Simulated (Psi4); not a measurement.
# Li2 (lithium dimer) at BLYP/aug-cc-pVTZ

Aim: the vertical ionisation energy of Li2 (lithium dimer) at BLYP/aug-cc-pVTZ, from 2 runs. Input form: a Python script.

Program for the calculation: Psi4 1.11.

1 further run of the same task is left out (it didn't finish).

**Experimental background.**

Li₂ (dilithium), free molecule: measured properties

In its X ¹Σg⁺ ground state, gas-phase Li₂ is held together by a single long, weak σ bond formed mainly from the two 2s electrons, and the values that follow, all from reference works, describe that bond and the response of its electrons.

The equilibrium bond length is given as 2.673 Å [10], 2.672 Å [7] and 2.67 Å [9], from spectroscopy. The rotational constant Bₑ is 0.6726 cm⁻¹ [10] or 0.672 cm⁻¹ [9], and a further work gives B as 0.67 cm⁻¹ [11]. Taken with the bond length, these constants correspond to ⁷Li₂; for ⁶Li₂ the same bond length would give a Bₑ about 17% larger.

The harmonic stretching wavenumber is 351.4 cm⁻¹ [9] or, rounded, 351 cm⁻¹ [8]. The 351.3 cm⁻¹ given for the Li–Li stretch [7] is also the harmonic constant, not the observed fundamental, and matches these. The harmonic constant is the one to set beside a calculated harmonic frequency, with the mass of ⁷Li used for both atoms.

The weakness of the bond shows in its dissociation energy. Spectroscopic data give D₀, counted from the ground vibrational level, as 8342 cm⁻¹ [5], or about 100 kJ/mol. Another compiled value is 101.0 ± 1.2 kJ/mol [6], and a third, 105 kJ/mol [4], is somewhat above the usual D₀. For comparison with calculation, D₀ is the best defined of the three, but it already includes the zero-point energy: the depth of the potential well, Dₑ, is larger by about 2 kJ/mol.

Removing one electron from the dimer takes 5.1127 ± 0.0003 eV [2], in agreement with a compiled 5.11 eV [1]. A lower figure of 4.96 eV [3] is an old value, about 0.15 eV below the other two, and is not a sound reference.

The diffuse bonding electrons also make the molecule highly polarizable. The average static dipole polarizability is 34 × 10⁻²⁴ cm³ [12], an older value, to be compared with one third of the trace of the calculated tensor.

Sources

[1] a printed reference work, on ionic radii, ionisation potentials and electron affinities
[2] a printed reference work, on gas-phase ionization energies and ion heats of formation
[3] a printed reference work, on Hartree-Fock wave functions of diatomic molecules
[4] a printed reference work, on bond dissociation and ionization energies of small molecules
[5] a printed reference work, on spectroscopic constants of ground-state diatomic molecules
[6] a printed reference work, on dissociation energies of small intermetallic molecules
[7] a printed reference work, on molecular spectroscopy data for small molecules
[8] a printed reference work, on vibrational spectra of diatomic molecules
[9] a printed reference work, on molecular orbitals and spectroscopic parameters of dimers
[10] a printed reference work, on spectroscopic constants of diatomic molecules
[11] a printed reference work, on rotational energy levels and spectroscopy of linear molecules
[12] a printed reference work, on average electric dipole polarizabilities of molecules

The runs below aren't set against these values.

**1. The molecule**

The species is Li2 (2 atoms), meant as a singlet with charge 0. As SMILES, `[Li][Li]`. Geometry: the measured bond length.

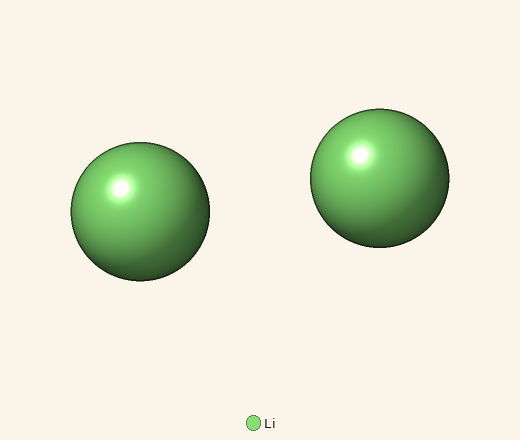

Viewed from a chosen angle; lithium green.

**2. Energy and gradient at BLYP/aug-cc-pVTZ**

Contents of li2.xyz:

```xyz
2
Li2
Li     0.000000     0.000000     0.000000
Li     0.000000     0.000000     2.672900
```

Contents of job.py:

```python
import psi4

psi4.set_memory('1600 MB')
psi4.set_num_threads(1)
psi4.core.set_output_file('output.dat', False)

with open('li2.xyz') as f:
    atoms = ''.join(f.readlines()[2:])
molecule = psi4.geometry('0 1\n' + atoms + 'symmetry c1\nno_reorient\nno_com')

options = {'basis': 'aug-cc-pVTZ', 'puream': True, 'e_convergence': 1e-09, 'd_convergence': 1e-08, 'scf_type': 'pk', 'dft_radial_points': 99, 'dft_spherical_points': 590}
psi4.set_options(options)

energy_value, wavefunction = psi4.gradient("blyp", return_wfn=True)
print('gradient / Eh bohr^-1')
print(energy_value.np.round(6))
print(f'energy = {wavefunction.energy():.10f} Eh')
```

Launch:

```bash
$ python job.py
```

output.dat:

```text
[...]
  Running in c1 symmetry.
[...]
  Nuclear repulsion =    1.781808109555165
[...]
  Multiplicity = 1
[...]
  Nalpha       = 3
  Nbeta        = 3
[...]
    Number of basis functions: 92
[...]
   @RKS iter   1:   -14.94729149623380   -1.22290e-01   1.45370e-03 DIIS/ADIIS
[...]
   @RKS iter   8:   -14.99544645601141   -2.09255e-12   3.96197e-09 DIIS
[...]
    Orbital Energies [Eh]
    ---------------------
    Doubly Occupied:
       1A     -1.877258     2A     -1.876880     3A     -0.112766
    Virtual:
       4A     -0.062334     5A     -0.042150     6A     -0.042150
       7A     -0.030715     8A      0.001843     9A      0.001843
      10A      0.003462    11A      0.004363    12A      0.010130
      13A      0.010130    14A      0.014732    15A      0.026167
      16A      0.026167    17A      0.026496    18A      0.054237
      19A      0.054237    20A      0.064109    21A      0.068981
      22A      0.070004    23A      0.070004    24A      0.079562
      25A      0.086180    26A      0.088316    27A      0.088316
[...]
  @RKS Final Energy:   -14.99544645601141
   => Energetics <=
    Nuclear Repulsion Energy =              1.7818081095551650
    One-Electron Energy =                 -23.1529999022172497
    Two-Electron Energy =                  10.0554160413757394
    DFT Exchange-Correlation Energy =      -3.6796707047250692
    Empirical Dispersion Energy =           0.0000000000000000
    VV10 Nonlocal Energy =                  0.0000000000000000
    Total Energy =                        -14.9954464560114147
[...]
 Multipole Moments:
 ------------------------------------------------------------------------------------
     Multipole            Electronic (a.u.)      Nuclear  (a.u.)        Total (a.u.)
 ------------------------------------------------------------------------------------
 L = 1.  Multiply by 2.5417464519 to convert [e a0] to [Debye]
 Dipole X            :          0.0000000            0.0000000            0.0000000
 Dipole Y            :          0.0000000            0.0000000            0.0000000
 Dipole Z            :        -15.1531469           15.1531469           -0.0000000
 Magnitude           :                                                    0.0000000
[...]
  -Total Gradient:
     Atom            X                  Y                   Z
    ------   -----------------  -----------------  -----------------
       1        0.000000000000     0.000000000000     0.000952063917
       2        0.000000000000    -0.000000000000    -0.000952063917
[...]
```

On the terminal:

```text
gradient / Eh bohr^-1
[[ 0.        0.        0.000952]
 [ 0.       -0.       -0.000952]]
energy = -14.9954464560 Eh
```

Run time: 33 s. Hardware: 1 thread of Intel Xeon at 2.50GHz (Skylake/Cascade Lake), shared host; peak memory 0.73 GiB.

**3. The doublet cation at the same level**

Contents of job.py:

```python
import psi4

psi4.set_memory('1600 MB')
psi4.set_num_threads(1)
psi4.core.set_output_file('psi4.out', False)

m = psi4.geometry("""
1 2
Li     0.00000000     0.00000000     0.00000000
Li     0.00000000     0.00000000     5.05104896
units bohr
symmetry c1
""")

options = {'reference': 'uks', 'puream': True, 'e_convergence': 1e-09, 'd_convergence': 1e-08, 'scf_type': 'pk', 'dft_radial_points': 99, 'dft_spherical_points': 590, 'maxiter': 100}
psi4.set_options(options)

E, wfn = psi4.gradient("blyp/aug-cc-pVTZ", molecule=m, return_wfn=True)
psi4.oeprop(wfn, "MULLIKEN_CHARGES", "WIBERG_LOWDIN_INDICES", "DIPOLE")
print('gradient / Eh bohr^-1')
print(E.np.round(6))
print(f'energy = {wfn.energy():.10f} Eh')
```

Launch:

```bash
$ python job.py
```

psi4.out (excerpt; [...] marks lines left out):

```text
[...]
  Running in c1 symmetry.
[...]
  Nuclear repulsion =    1.781808109814877
[...]
  Multiplicity = 2
[...]
  Nalpha       = 3
  Nbeta        = 2
[...]
    Number of basis functions: 92
[...]
   @UKS iter   1:   -14.80276801540356    2.22336e-02   3.89876e-04 DIIS/ADIIS
[...]
   @UKS iter   6:   -14.80343383506609   -4.84839e-11   5.67305e-09 DIIS
[...]
   @S^2 Observed:                7.500088879E-01
[...]
  @UKS Final Energy:   -14.80343383506609
   => Energetics <=
    Nuclear Repulsion Energy =              1.7818081098148768
    One-Electron Energy =                 -21.8408480858508156
    Two-Electron Energy =                   8.8165339987148474
    DFT Exchange-Correlation Energy =      -3.5609278577449999
    Empirical Dispersion Energy =           0.0000000000000000
    VV10 Nonlocal Energy =                  0.0000000000000000
    Total Energy =                        -14.8034338350660928
[...]
  -Total Gradient:
     Atom            X                  Y                   Z
    ------   -----------------  -----------------  -----------------
       1        0.000000000000     0.000000000000     0.009330653401
       2       -0.000000000000     0.000000000000    -0.009330653401
[...]
 Multipole Moments:
 ------------------------------------------------------------------------------------
     Multipole            Electronic (a.u.)      Nuclear  (a.u.)        Total (a.u.)
 ------------------------------------------------------------------------------------
 L = 1.  Multiply by 2.5417464519 to convert [e a0] to [Debye]
 Dipole X            :         -0.0000000            0.0000000           -0.0000000
 Dipole Y            :         -0.0000000            0.0000000           -0.0000000
 Dipole Z            :          0.0000000            0.0000000            0.0000000
 Magnitude           :                                                    0.0000000
[...]
  Mulliken Charges: (a.u.)
   Center  Symbol    Alpha    Beta     Spin     Total
       1    LI     1.50000  1.00000  0.50000  0.50000
       2    LI     1.50000  1.00000  0.50000  0.50000
   Total alpha =  3.00000, Total beta =  2.00000, Total charge =  1.00000
  Wiberg Bond Indices using Orthogonal Lowdin Orbitals:
  Total Bond Index:
  Irrep: 1 Size: 2 x 2
                 1                   2
[...]
```

On the terminal:

```text
gradient / Eh bohr^-1
[[ 0.        0.        0.009331]
 [-0.        0.       -0.009331]]
energy = -14.8034338351 Eh
```

It took 36 s on 1 thread of Intel Xeon at 2.50GHz (Skylake/Cascade Lake), shared host; peak memory 0.73 GiB.

**4. What came out**

Level: BLYP/aug-cc-pVTZ.

| quantity | value |
| --- | --- |
| singlet Li2: total energy | -14.99545 Eh |
| singlet Li2: dipole moment | 0.00 D |
| singlet Li2: HOMO energy | -3.07 eV |
| singlet Li2: LUMO energy | -1.70 eV |
| singlet Li2: HOMO–LUMO gap | 1.37 eV |
| singlet Li2: largest force on an atom | 0.049 eV/Å |
| doublet cation: total energy | -14.80343 Eh |
| doublet cation: HOMO energy (highest over α and β) | -8.74 eV |
| doublet cation: LUMO energy (lowest over α and β) | -6.93 eV |
| doublet cation: ⟨S²⟩ | 0.750 |
| doublet cation: largest force on an atom | 0.480 eV/Å |
| vertical ionisation energy (to the doublet cation) | 5.225 eV |

In words: Removing an electron at fixed nuclei costs 5.22 eV (120 kcal/mol). The negative HOMO energy of the first species, 3.07 eV, lies 2.16 eV below that difference.
